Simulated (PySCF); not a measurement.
# B3LYP/STO-3G run of KCl (SMILES [Cl][K])

What is the vertical ionisation energy of KCl at B3LYP/STO-3G? The job is set up through a Python script.

The calculation is run with PySCF 2.14.0.

8 further runs of the same task are left out: 1 that didn't finish, 7 set aside as unsound or not needed.

**What is known from experiment.**

The values below come from reference works and describe the KCl monomer, not the dimer that also occurs in the vapour, nor the solid.

Thermochemistry gives the enthalpy of formation from the elements as −214.7 ± 0.4 kJ/mol at 298 K and −212.9 ± 0.4 kJ/mol at 0 K [2]. An older compilation has −215.9 kJ/mol [1]. For the bond energy, compiled thermochemical data give 101.5 kcal/mol at 298 K, for dissociation into gaseous K and Cl atoms [4]. The same figure appears elsewhere [5], beside an experimental bond energy of 101.7 kcal/mol [6]. To turn the 298 K value into a static well depth, one subtracts roughly 0.6 kcal/mol of thermal enthalpy and adds roughly 0.4 kcal/mol of zero-point energy, and a calculation without spin-orbit coupling gives a depth greater by a further 0.8 kcal/mol or so, because it misses the lowering of the chlorine atom's ground level.

Measurements of molecular geometry give an equilibrium distance of 266.7 pm for K³⁵Cl [7], also quoted as 0.267 nm [8].

Vibrational measurements place the stretch of K³⁵Cl at 279.8 cm⁻¹, labelled a fundamental [7]. The number is probably the harmonic constant instead, and is best compared with a computed harmonic wavenumber.

Measurements of the electric dipole moment give 34.28 × 10⁻³⁰ C m for K³⁵Cl [7]; other entries are 10.27 D [9] and 10.3 D [10]. Converted to the same unit, the three agree to about 0.01 D once rounding is allowed for.

Nuclear quadrupole coupling at ³⁵Cl has a magnitude of only 0.04 MHz [11], an old value given to one figure. It is tiny beside the coupling of covalently bound chlorine, as expected for a nearly spherical chloride ion.

Ionisation and electron-attachment energetics give a first ionisation energy of 8.0 ± 0.4 eV, marked as less certain [2], and an electron affinity of 0.582 ± 0.01 eV [3]. The former is thus much the looser constraint on a calculation.

Sources

[1] a printed reference work, on thermodynamic formation data of inorganic substances
[2] a printed reference work, on gas-phase ionization energies and ion thermochemistry of chlorine compounds
[3] a printed reference work, on electron affinities of molecules and radicals
[4] a printed reference work, on bond dissociation energies of gaseous molecules
[5] a printed reference work, on lone pairs, electronegativity and diatomic bond energies
[6] a printed reference work, on polar covalence and bond energies of gaseous halides
[7] a printed reference work, on ionic bonding in gas-phase alkali halide molecules
[8] a printed reference work, on ionic bonding in diatomic molecules
[9] a printed reference work, on bond lengths and dipole moments of small molecules
[10] a printed reference work, on intermolecular forces, dipole moments and molecular polarizabilities
[11] a printed reference work, on nuclear quadrupole coupling in diatomic halides

This is context; the session makes no direct comparison.

### Step 1. The structure to begin with

The species is KCl (2 atoms), meant as a singlet with charge 0. SMILES: `[Cl][K]`. The coordinates come from a PBE0-D4/def2-TZVP relaxation.

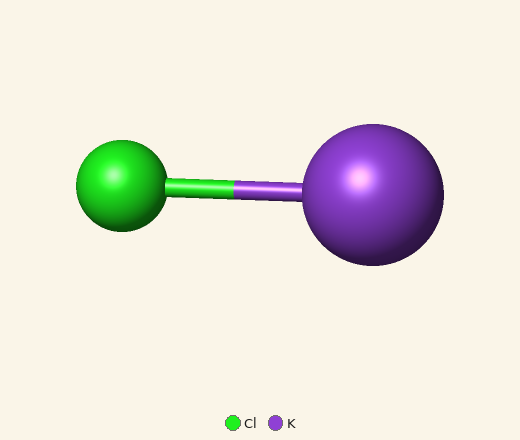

Viewed from a chosen angle; chlorine green, potassium purple.

### Step 2. The energy at B3LYP/STO-3G

input.py reads:

```python
from pyscf import gto, dft

mol = gto.M(
    atom='''
Cl     1.142550    -0.405560     0.575750
K     -1.142550     0.405560    -0.575750
''',
    basis='sto-3g',
    verbose=3,
    max_memory=1860,
)

ks = dft.RKS(mol)
ks.xc = 'b3lyp'
ks.conv_tol = 1e-10
ks.grids.level = 5
ks.kernel()
if not ks.converged:
    ks = ks.newton().run(ks.mo_coeff, ks.mo_occ)

energy = ks.e_tot
print('Final energy', energy)
```

The run is started by

```bash
$ OMP_NUM_THREADS=1 python input.py
```

Standard output:

```text
converged SCF energy = -1049.03016840341
Final energy -1049.03016840341
```

It took 1.8 s on 1 thread of Arm Neoverse V1, shared host; peak memory 0.18 GiB.

### Step 3. The doublet cation at the same level

mol.xyz reads:

```xyz
2
ClK
Cl     1.142550    -0.405560     0.575750
K     -1.142550     0.405560    -0.575750
```

run.py reads:

```python
from pyscf import gto, dft

mol = gto.M(
    atom='mol.xyz',
    charge=1,
    basis='sto-3g',
    verbose=4,
    max_memory=1860,
    spin=1,
)

myscf = dft.UKS(mol, xc='b3lyp')
myscf.grids.level = 5
myscf.conv_tol = 1e-10
myscf.kernel()
if not myscf.converged:
    myscf = myscf.newton().run(myscf.mo_coeff, myscf.mo_occ)

etot = myscf.e_tot
print('E(%s) = %.9f' % ('B3LYP', etot))
```

The run is started by

```bash
$ OMP_NUM_THREADS=1 python run.py
```

Standard output:

```text
PySCF version 2.14.0

[INPUT] num. atoms = 2
[INPUT] num. electrons = 35
[INPUT] charge = 1
[INPUT] spin (= nelec alpha-beta = 2S) = 1
[INPUT] symmetry False subgroup None
[INPUT] Mole.unit = angstrom
[INPUT] Symbol           X                Y                Z      unit          X                Y                Z       unit  Magmom
[INPUT]  1 Cl     1.142550000000  -0.405560000000   0.575750000000 AA    2.159106583622  -0.766397327079   1.088009816218 Bohr   0.0
[INPUT]  2 K     -1.142550000000   0.405560000000  -0.575750000000 AA   -2.159106583622   0.766397327079  -1.088009816218 Bohr   0.0

nuclear repulsion = 63.6751665838973
number of shells = 12
number of NR pGTOs = 66
number of NR cGTOs = 22
basis = sto-3g
ecp = {}

[... 33 lines left out ...]
WARN: beta  nocc = 17  HOMO -0.437947674165786 >= LUMO -0.437947517602702
[... 26 lines left out ...]
converged SCF energy = -1048.79105281574  <S^2> = 0.7502242  2S+1 = 2.0002242
E(B3LYP) = -1048.791052816
```

It took 2.3 s on 1 thread of Arm Neoverse V1, shared host; peak memory 0.19 GiB.

### Step 4. Outcome

Level: B3LYP/STO-3G.

| quantity | value |
| --- | --- |
| singlet KCl: total energy | -1049.03017 Eh |
| singlet KCl: dipole moment | 8.53 D |
| singlet KCl: HOMO energy | -2.73 eV |
| singlet KCl: LUMO energy | 0.60 eV |
| singlet KCl: HOMO–LUMO gap | 3.33 eV |
| doublet cation: total energy | -1048.79105 Eh |
| doublet cation: HOMO energy (highest over α and β) | -13.24 eV |
| doublet cation: LUMO energy (lowest over α and β) | -10.72 eV |
| doublet cation: ⟨S²⟩ | 0.750 |
| vertical ionisation energy (to the doublet cation) | 6.507 eV |

In words: The vertical ionisation energy comes to 6.51 eV (628 kJ/mol). The negative HOMO energy of the first species, 2.73 eV, lies 3.78 eV below that difference. In a minimal basis such a difference can be off by several eV, whatever the method.
